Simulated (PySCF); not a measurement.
# One shape, several levels: InCl (SMILES [Cl][In])

Wanted: a comparison of 6 runs (B2PLYP/STO-3G, B3LYP/STO-3G, M06-2X/STO-3G, SVWN5/STO-3G, UPBE0/STO-3G, r2SCAN/STO-3G) of InCl. The job is set up through a Python script.

The results are computed with PySCF 2.14.0.

6 further runs of the same task are left out: 1 that didn't finish, 5 set aside as unsound or not needed.

**Experimental background.**

These values, all taken from reference works, describe free InCl in the gas phase, not solid indium(I) chloride. In the ¹Σ ground state the bond length is 2.4012 Å [4]. Microwave spectroscopy gives Bₑ = 0.1090580 cm⁻¹ for ¹¹⁵In³⁵Cl in the X ¹Σ⁺ state [3], which corresponds to the same bond length. The harmonic wavenumber ωₑ of that state, from electronic band spectra, is 317.4 cm⁻¹ [3], to be compared with a computed harmonic value. In the excited A ³Π₀⁺ state the bond is shorter and stiffer: band spectra give rₑ = 2.333 Å, Bₑ = 0.1155 cm⁻¹ and ωₑ = 340.3 cm⁻¹ [3].

The dissociation energy D₀ of ¹¹⁵In³⁵Cl is given as 428 kJ/mol [1] and, from thermochemical data with spectroscopic evidence, as 4.44 eV [3], which is the same energy in other units. Another compilation gives 435 kJ/mol for the bond strength [2]. The difference of 7 kJ/mol is smaller than the effect of spin-orbit coupling, which lowers the separated atoms, chiefly indium, more than the molecule. A calculation that omits it overestimates the dissociation energy by roughly 20 kJ/mol (0.2 eV), before any other error.

The first ionisation energy is listed as 9.51 eV, a value that its source marks as less certain [6], while photoelectron spectroscopy gives a vertical value of 9.75 eV [3]. The latter is the one to set beside an energy difference computed at the geometry of the neutral molecule. In the ultraviolet, molecular absorption spectrometry uses a wavelength of 267.2 nm [5].

Microwave spectroscopy gives nuclear quadrupole coupling constants e²Qq of −657 MHz at indium and −13.7 MHz at chlorine [7]. A second compilation lists 657.48 MHz for ¹¹⁵In [8], which matches the microwave result in magnitude but not in sign, and is best read as a magnitude. The chlorine coupling is far weaker than in a free chlorine atom, as expected for a strongly ionic bond.

Sources

[1] a printed reference work, on Group 13 diatomic hydrides and halides
[2] a printed reference work, on melting points, boiling points and bond dissociation energies
[3] a printed reference work, on spectroscopic constants of diatomic indium halides
[4] a printed reference work, on bond properties of heteronuclear diatomic molecules
[5] a printed reference work, on molecular absorption spectrometry of diatomic metal halides
[6] a printed reference work, on gas-phase ionization energies and ion thermochemistry of chlorine compounds
[7] a printed reference work, on nuclear quadrupole coupling in group III compounds
[8] a printed reference work, on nuclear quadrupole resonance data for metal compounds

The runs below aren't set against these values.

### 1 The system as given

InCl has 2 atoms, charge 0, and is taken as a singlet. As SMILES, `[Cl][In]`. The Cl1–In2 distance was set to 3.620 Å, away from the relaxed value.

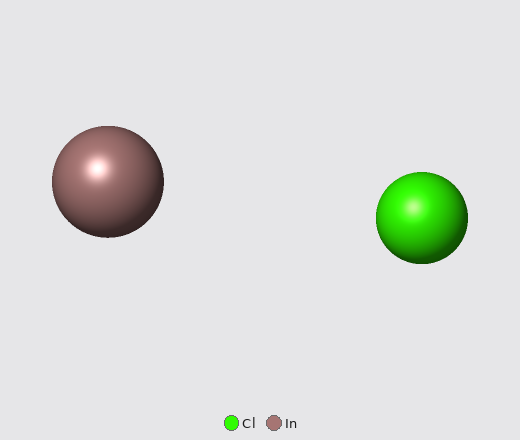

Viewed from a chosen angle; chlorine green, indium brown.

### 2 The energy at B2PLYP/STO-3G (run 1)

calc.py reads:

```python
from pyscf import gto, dft, mp

mol = gto.M(
    atom='''
Cl     0.000000     0.000000    -2.306808
In     0.000000     0.000000     4.534568
''',
    verbose=4,
    max_memory=1860,
    unit='bohr',
    basis='sto-3g',
)

calc0 = dft.RKS(mol)
calc0.xc = '0.53*HF + 0.47*B88, 0.73*LYP'
calc0.grids.level = 5
calc0.conv_tol = 1e-10
calc0.kernel()
if not calc0.converged:
    calc0 = calc0.newton().run(calc0.mo_coeff, calc0.mo_occ)

pt = mp.MP2(calc0, frozen=23).run()
etot = calc0.e_tot + 0.27 * pt.e_corr
print('PT2 part  %.8f' % (0.27 * pt.e_corr))
print('E(%s) = %.9f' % ('B2PLYP', etot))
```

Started as:

```
OMP_NUM_THREADS=1 python calc.py
```

Log:

```text
PySCF version 2.14.0

[... 72 lines left out ...]
converged SCF energy = -6139.32501462966
[... 1 line left out ...]
******** <class 'pyscf.mp.mp2.RMP2'> ********
nocc = 10, nmo = 13
frozen orbitals 23
E(RMP2) = -6139.37182622014  E_corr = -0.0468115904845312
E(SCS-RMP2) = -6139.37995983053  E_corr = -0.0549452008702318
E_corr(same-spin) = -0.00141773966677571
E_corr(oppo-spin) = -0.0453938508177555
PT2 part  -0.01263913
E(B2PLYP) = -6139.337653759
```

Wall time 2 s (1 thread of Arm Neoverse V1, shared host); peak memory 0.21 GiB.

### 3 A single-point energy at B3LYP/STO-3G (run 2)

input.py reads:

```python
from pyscf import gto, dft

mol = gto.M(
    atom=[
    ('Cl', (0.000000, -0.000000, -1.220710)),
    ('In', (-0.000000, 0.000000, 2.399590)),
],
    basis='sto-3g',
    max_memory=1860,
    charge=0,
    spin=0,
    verbose=3,
)

mf = dft.RKS(mol, xc='b3lyp')
mf.grids.level = 5
mf.conv_tol = 1e-10
mf.kernel()
if not mf.converged:
    mf = mf.newton().run(mf.mo_coeff, mf.mo_occ)

etot = mf.e_tot
print('E(%s) = %.9f' % ('B3LYP', etot))
```

Started as:

```
OMP_NUM_THREADS=1 python input.py
```

Log:

```text
converged SCF energy = -6139.94443119739
E(B3LYP) = -6139.944431197
```

Wall time 2.1 s (1 thread of Arm Neoverse V1, shared host); peak memory 0.21 GiB.

Runs 3 to 5 aren't shown in full; the table further down has their settings and results.

### 4 A single-point energy at r2SCAN/STO-3G (run 6)

job.py reads:

```python
from pyscf import gto, dft

molecule = gto.M(
    atom=[
    ('Cl', (0.000000, -0.000000, -1.220710)),
    ('In', (-0.000000, 0.000000, 2.399590)),
],
    spin=0,
    verbose=3,
    basis='sto-3g',
    max_memory=1860,
)

mf = dft.RKS(molecule)
mf.xc = 'r2scan'
mf.grids.level = 5
mf.conv_tol = 1e-10
mf.kernel()
if not mf.converged:
    mf = mf.newton().run(mf.mo_coeff, mf.mo_occ)

energy = mf.e_tot
print('E(%s) = %.9f' % ('R2SCAN', energy))
```

Started as:

```
OMP_NUM_THREADS=1 python job.py
```

Log:

```text
converged SCF energy = -6140.12852035765
E(R2SCAN) = -6140.128520358
```

Run time: 4.8 s. Hardware: 1 thread of Arm Neoverse V1, shared host; peak memory 0.24 GiB.

### 5 Overview of the runs

```
run          level  frozen core orbitals  follow instability   energy (Eh)  dipole moment (D)  HOMO energy (eV)  LUMO energy (eV)  wall time
  1  B2PLYP/STO-3G                    23                   –  -6139.337654              10.84             -2.97              1.42        2 s
  2   B3LYP/STO-3G                     –                   –  -6139.944431               9.62             -1.93              0.12      2.1 s
  3  M06-2X/STO-3G                     –                   –  -6140.155612              10.49             -3.22              0.80      3.3 s
  4   SVWN5/STO-3G                     –                   –  -6132.804690               8.55             -1.27             -0.49      1.9 s
  5   UPBE0/STO-3G                     –                 yes  -6139.548290               9.93             -2.12              0.30      8.7 s
  6  r2SCAN/STO-3G                     –                   –  -6140.128520               9.36             -1.25             -0.27      4.8 s
```

### 6 Summary of results

| quantity | value |
| --- | --- |
| run 6: total energy | -6140.12852 Eh |
| run 6: dipole moment | 9.36 D |
| run 6: HOMO energy | -1.25 eV |
| run 6: LUMO energy | -0.27 eV |
| run 6: HOMO–LUMO gap | 0.98 eV |

**Reading.** The dipole moment (its size) runs from 8.55 D (SVWN5/STO-3G) to 10.84 D (B2PLYP/STO-3G). A double hybrid's value is that of its SCF part. The HOMO–LUMO gap runs from 0.79 eV (SVWN5/STO-3G) to 4.39 eV (B2PLYP/STO-3G). Totals of different functionals can't be ranked against each other. In runs 1, 2, 3, 4, 5, 6 the basis is minimal, so the values are rough. In runs 1, 2, 3, 4, 5, 6 relativity is left out where basis or elements ask for it. All runs together took 23 s, the longest 8.7 s.
